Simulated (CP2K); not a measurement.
# SiF2 (SMILES F[Si]F) at MP2/def2-TZVP

Aim: the vertical singlet–triplet gap of SiF2 at MP2/def2-TZVP, from 2 runs. 

The results are computed with CP2K 2026.2.

**What is known from experiment.**

The species is the free difluorosilylene molecule, with a singlet ground state, X ¹A₁. All values are taken from reference works.

Geometry offers the most direct comparison. Microwave spectroscopy gives an equilibrium Si–F distance of 1.590 Å and an equilibrium F–Si–F angle of 100.8° [5], which correspond to the minimum of a calculated potential surface. The effective r₀ angle is 101.0° [4]. The rotational constants A₀ = 1.021, B₀ = 0.294 and C₀ = 0.228 cm⁻¹ [4] belong to the ground vibrational level, so constants computed from a static geometry differ from them by vibrational averaging.

For the gas, the symmetric stretch is given as 853 cm⁻¹ and the bend as 344 cm⁻¹ [3]. A second compilation puts the bend at 345 cm⁻¹, listed with matrix data but possibly from gas-phase work, and the symmetric and antisymmetric stretches of the matrix-isolated molecule at 851.5 and 864.6 cm⁻¹ [2]. These are observed fundamentals. Harmonic frequencies should lie above them, by roughly 10 cm⁻¹ for the stretches and less for the bend. The matrix values also contain a shift due to the host, which a calculation on the free molecule leaves out.

The electric dipole moment of the singlet is 1.23 ± 0.02 D [1].

Two excited states have r₀ structures from electronic spectroscopy. The triplet ³B₁ has a bond length of 1.586 Å and an angle of 113.1°, and the singlet ¹B₁ has 1.601 Å and 115.9° [3]. The origin T₀₀ of the triplet lies 26319.478 cm⁻¹ above the ground state [3]. It connects the lowest vibrational levels of the two states, so its counterpart is the adiabatic energy difference corrected for the change in zero-point energy, not the vertical excitation energy. The singlet A ¹B₁ is excited from the ground state at 225 nm in laser-induced fluorescence on fluorine-containing plasmas [6]. That wavelength marks a vibronic transition and is likewise no measure of the vertical energy.

The enthalpy of formation is much less settled. The values for the gas are −638 ± 6 kJ/mol at 298 K [9], −619 ± 17 kJ/mol from tensimetric work [7], −587.85 kJ/mol [8] and −582 kJ/mol from transpiration measurements [7]. The first two agree within their uncertainties. The last two are older values and carry less weight. With 56 kJ/mol between the extremes, the set can expose a gross error in a computed enthalpy but cannot rank good methods.

The first ionisation energy of 11.29 ± 0.1 eV, from retarding-potential-difference electron impact [10], is an old threshold. Later values are lower, near 10.8 eV, and it is a poor target for calculation.

Sources

[1] a printed reference work, on gas-phase electric dipole moments of inorganic molecules
[2] a printed reference work, on vibrational frequencies of triatomic metal halides
[3] a printed reference work, on spectroscopy of triatomic heavy carbene analogs
[4] a printed reference work, on rotational constants and geometry of small molecules
[5] a printed reference work, on gas-phase molecular structures of inorganic molecules
[6] a printed reference work, on laser-induced fluorescence detection of plasma species
[7] a printed reference work, on structures and heats of formation of silylenes
[8] a printed reference work, on thermochemical and exergy tables of inorganic chemicals
[9] a printed reference work, on enthalpies of formation of free radicals
[10] a printed reference work, on ionization and appearance potentials of silicon compounds

This is context; the session makes no direct comparison.

### Step 1. The molecule

The species is SiF2 (3 atoms), meant as a singlet with charge 0. SMILES: `F[Si]F`. The shape is that of a PBE0-D4/def2-TZVP optimisation.

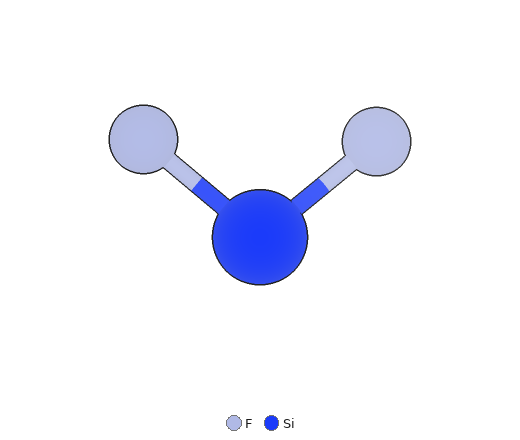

The structure, seen from a chosen angle (fluorine light blue, silicon blue).

### Step 2. A single-point energy at MP2/def2-TZVP

The input, molecule.xyz:

```xyz
3

F      0.166300     1.246800     0.229400
Si    -0.594900    -0.046400    -0.330100
F      0.428600    -1.200400     0.100700
```

The input, molecule.inp:

```
&global
  project molecule
  run_type ENERGY
  print_level MEDIUM
&end

&force_eval
  method Quickstep
  &dft
    basis_set_file_name ./def2_tzvp.basis
    potential_file_name POTENTIAL
    &qs
      method GAPW
      eps_default 1.0E-10
    &end
    &mgrid
      cutoff 280
      rel_cutoff 50
      ngrids 4
    &end
    # cluster boundary conditions
    &poisson
      periodic NONE
      poisson_solver MULTIPOLE
    &end
    &scf
      scf_guess ATOMIC
      eps_scf 1.0E-06
      max_scf 50
      &ot
        minimizer DIIS
        preconditioner FULL_ALL
      &end
      &outer_scf
        eps_scf 1.0E-06
        max_scf 10
      &end
    &end
    &xc
      &xc_functional NONE
      &end
      &hf
        fraction 1
        &screening
          eps_schwarz 1.0E-10
        &end
        &memory
          max_memory 1050
        &end
      &end
      &wf_correlation
        &mp2
          method DIRECT_CANONICAL
        &end
        memory 900
      &end
    &end
    # extra output
    &print
      &moments
        periodic F
        reference COM
        max_moment 1
      &end
      &mo_cubes
        nlumo 5
        nhomo -1
        write_cube F
      &end
      &lowdin ON
      &end
      &hirshfeld OFF
      &end
    &end
  &end
  # atoms, cell and kinds
  &subsys
    # vacuum box
    &cell
      abc 8 9.4 7.6
      periodic NONE
    &end
    &topology
      coord_file_name molecule.xyz
      coord_file_format XYZ
      &center_coordinates
      &end
    &end
    &kind F
      basis_set def2-TZVP
      potential ALL
      lebedev_grid 194
      radial_grid 100
    &end
    &kind Si
      basis_set def2-TZVP
      potential ALL
      lebedev_grid 194
      radial_grid 100
    &end
  &end
&end
```

The run is started by

```sh
$ OMP_NUM_THREADS=1 cp2k.psmp -i molecule.inp > molecule.out 2>&1
```

Log:

```text
CP2K| version string:                                       CP2K version 2026.2
[...]
 GLOBAL| Method name                                                        CP2K
[...]
 GLOBAL| Run type                                                         ENERGY
[...]
 DFT| Spin restricted Kohn-Sham (RKS) calculation                            RKS
 DFT| Multiplicity                                                             1
[...]
 DFT| Charge                                                                   0
[...]
 QS| Method:                                                                GAPW
[...]
 QS| Density cutoff [a.u.]:                                                140.0
[...]
 QS| Relative density cutoff [a.u.]:                                        25.0
[...]
                             - Atoms:                                          3
[...]
                             - Spherical basis functions:                     99
[...]
 Number of electrons:                                                         32
[...]
     1 OT DIIS     0.15E+00    5.2     0.29903305      -470.7944654974 -4.71E+02
[...]
     3 OT DIIS     0.15E+00    0.4     0.00000038      -488.0103694954 -1.17E-09
  *** SCF run converged in     3 steps ***
[...]
  Overlap energy of the core charge distribution:               0.00000006045143
  Self energy of the core charge distribution:               -334.78718661432390
  Core Hamiltonian energy:                                   -171.27330506211445
  Hartree energy:                                              47.16363571216966
  Exchange-correlation energy:                                  0.00000000000000
  Hartree-Fock Exchange energy:                               -40.62605272767775
[...]
                     Mulliken Population Analysis
 #  Atom  Element  Kind  Atomic population                           Net charge
       1     F        1          9.374956                             -0.374956
       2     Si       2         13.250372                              0.749628
       3     F        1          9.374673                             -0.374673
 # Total charge                             32.000000                 -0.000000
[...]
  Dipole moment [Debye]
    X= -0.1041712E+01 Y= -0.8565035E-01 Z= -0.5722569E+00  Total=      1.1916279
[...]
 WARNING : did not converge in ot_eigensolver
 number of iterations          299  exceeded maximum
 current gradient / target gradient   2.0954708726513369E-003  /    1.0000000000000001E-005
[...]
 HOMO - LUMO gap [eV] :   11.992988
[...]
 ENERGY| Total FORCE_EVAL ( QS ) energy [hartree]           -488.749022938403925
[...]
```

It took 31 s on 1 thread of Arm Neoverse V1, shared host; peak memory 0.44 GiB.

### Step 3. The triplet, same level

The input, job.inp:

```
&GLOBAL
    PROJECT job
    RUN_TYPE ENERGY
    PRINT_LEVEL MEDIUM
&END GLOBAL

&FORCE_EVAL
    METHOD Quickstep
    &DFT
        BASIS_SET_FILE_NAME ./def2_tzvp.basis
        POTENTIAL_FILE_NAME POTENTIAL
        MULTIPLICITY 3
        UKS T
        &QS
            METHOD GAPW
            EPS_DEFAULT 1.0E-10
        &END QS
        &MGRID
            CUTOFF 280
            REL_CUTOFF 50
            NGRIDS 4
        &END MGRID
        &POISSON
            PERIODIC NONE
            POISSON_SOLVER MULTIPOLE
        &END POISSON
        &SCF
            SCF_GUESS ATOMIC
            EPS_SCF 1.0E-06
            MAX_SCF 30
            &OT
                MINIMIZER DIIS
                PRECONDITIONER FULL_ALL
            &END OT
            &OUTER_SCF
                EPS_SCF 1.0E-06
                MAX_SCF 10
            &END OUTER_SCF
        &END SCF
        &XC
            &XC_FUNCTIONAL NONE
            &END XC_FUNCTIONAL
            &HF
                FRACTION 1
                &SCREENING
                    EPS_SCHWARZ 1.0E-10
                &END SCREENING
                &MEMORY
                    MAX_MEMORY 1050
                &END MEMORY
            &END HF
            &WF_CORRELATION
                &MP2
                    METHOD DIRECT_CANONICAL
                &END MP2
                MEMORY 900
            &END WF_CORRELATION
        &END XC
        &PRINT
            &MOMENTS
                PERIODIC F
                REFERENCE COM
                MAX_MOMENT 1
            &END MOMENTS
            &MO_CUBES
                NLUMO 5
                NHOMO -1
                WRITE_CUBE F
            &END MO_CUBES
            &LOWDIN ON
            &END LOWDIN
            &HIRSHFELD OFF
            &END HIRSHFELD
            &MO_MOLDEN ON
                NDIGITS 8
                NLUMO 5
            &END MO_MOLDEN
        &END PRINT
    &END DFT
    &SUBSYS
        &CELL
            ABC 8 9.4 7.6
            PERIODIC NONE
        &END CELL
        &COORD
            F      0.166300     1.246800     0.229400
            Si    -0.594900    -0.046400    -0.330100
            F      0.428600    -1.200400     0.100700
        &END COORD
        &TOPOLOGY
            &CENTER_COORDINATES
            &END CENTER_COORDINATES
        &END TOPOLOGY
        &KIND F
            BASIS_SET def2-TZVP
            POTENTIAL ALL
            LEBEDEV_GRID 194
            RADIAL_GRID 100
        &END KIND
        &KIND Si
            BASIS_SET def2-TZVP
            POTENTIAL ALL
            LEBEDEV_GRID 194
            RADIAL_GRID 100
        &END KIND
    &END SUBSYS
&END FORCE_EVAL
```

The run is started by

```sh
$ OMP_NUM_THREADS=1 cp2k.psmp -i job.inp > job.out 2>&1
```

Log:

```text
CP2K| version string:                                       CP2K version 2026.2
[...]
 GLOBAL| Method name                                                        CP2K
[...]
 GLOBAL| Run type                                                         ENERGY
[...]
 DFT| Spin unrestricted (spin-polarized) Kohn-Sham calculation               UKS
 DFT| Multiplicity                                                             3
[...]
 DFT| Charge                                                                   0
[...]
 QS| Method:                                                                GAPW
[...]
 QS| Density cutoff [a.u.]:                                                140.0
[...]
 QS| Relative density cutoff [a.u.]:                                        25.0
[...]
                             - Atoms:                                          3
[...]
                             - Spherical basis functions:                     99
[...]
 Number of electrons:                                                         17
[...]
     1 OT DIIS     0.15E+00    5.5     0.22455465      -461.6986745319 -4.62E+02
[...]
    14 OT DIIS     0.15E+00    0.7     0.00000090      -487.9256124616 -9.14E-09
  *** SCF run converged in    14 steps ***
[...]
  Overlap energy of the core charge distribution:               0.00000006045143
  Self energy of the core charge distribution:               -334.78718661432390
  Core Hamiltonian energy:                                   -171.19189738774287
  Hartree energy:                                              47.23247211231774
  Exchange-correlation energy:                                  0.00000000000000
  Hartree-Fock Exchange energy:                               -40.69247395858116
[...]
 WARNING : did not converge in ot_eigensolver
 number of iterations          299  exceeded maximum
 current gradient / target gradient   2.5582053736945354E-003  /    1.0000000000000001E-005
[...]
 WARNING : did not converge in ot_eigensolver
 number of iterations          299  exceeded maximum
 current gradient / target gradient   2.8692244376280070E-004  /    1.0000000000000001E-005
[...]
                     Mulliken Population Analysis
 #  Atom  Element  Kind  Atomic population (alpha,beta) Net charge  Spin moment
       1     F        1         4.715556     4.663493    -0.379049     0.052063
       2     Si       2         7.568930     5.673026     0.758044     1.895905
       3     F        1         4.715514     4.663481    -0.378995     0.052033
 # Total charge and spin       17.000000    15.000000    -0.000000     2.000000
[...]
  Dipole moment [Debye]
    X= -0.2004378E+01 Y= -0.1589880E+00 Z= -0.1114506E+01  Total=      2.2988979
[...]
 WARNING : did not converge in ot_eigensolver
 number of iterations          299  exceeded maximum
 current gradient / target gradient   2.5578025352420335E-003  /    1.0000000000000001E-005
[...]
 WARNING : did not converge in ot_eigensolver
 number of iterations          299  exceeded maximum
 current gradient / target gradient   2.8690675872755465E-004  /    1.0000000000000001E-005
[...]
 HOMO - LUMO gap [eV] :   16.673046
[...]
 ENERGY| Total FORCE_EVAL ( QS ) energy [hartree]           -488.632677676446349
[...]
```

Run time: 51 s. Hardware: 1 thread of Arm Neoverse V1, shared host; peak memory 0.45 GiB.

### Step 4. Outcome

At MP2/def2-TZVP:

```
                                                           quantity          value
                                              singlet: total energy  -488.74902 Eh
   singlet: dipole moment (of the density that the program reports)         1.19 D
                       singlet: HOMO energy (Hartree–Fock orbitals)      -10.97 eV
                       singlet: LUMO energy (Hartree–Fock orbitals)        1.03 eV
                     singlet: HOMO–LUMO gap (Hartree–Fock orbitals)       11.99 eV
                                        singlet: correlation energy     -738.7 mEh
                                              triplet: total energy  -488.63268 Eh
   triplet: dipole moment (of the density that the program reports)         2.30 D
triplet: HOMO energy (Hartree–Fock orbitals) (highest over α and β)       -8.40 eV
 triplet: LUMO energy (Hartree–Fock orbitals) (lowest over α and β)       -0.71 eV
                                        triplet: correlation energy     -707.1 mEh
                         triplet: ⟨S²⟩ of the reference determinant          2.002
                   vertical energy of the triplet above the singlet       3.166 eV
```

In words: At this shape the triplet lies 3.17 eV (305 kJ/mol) above the singlet.
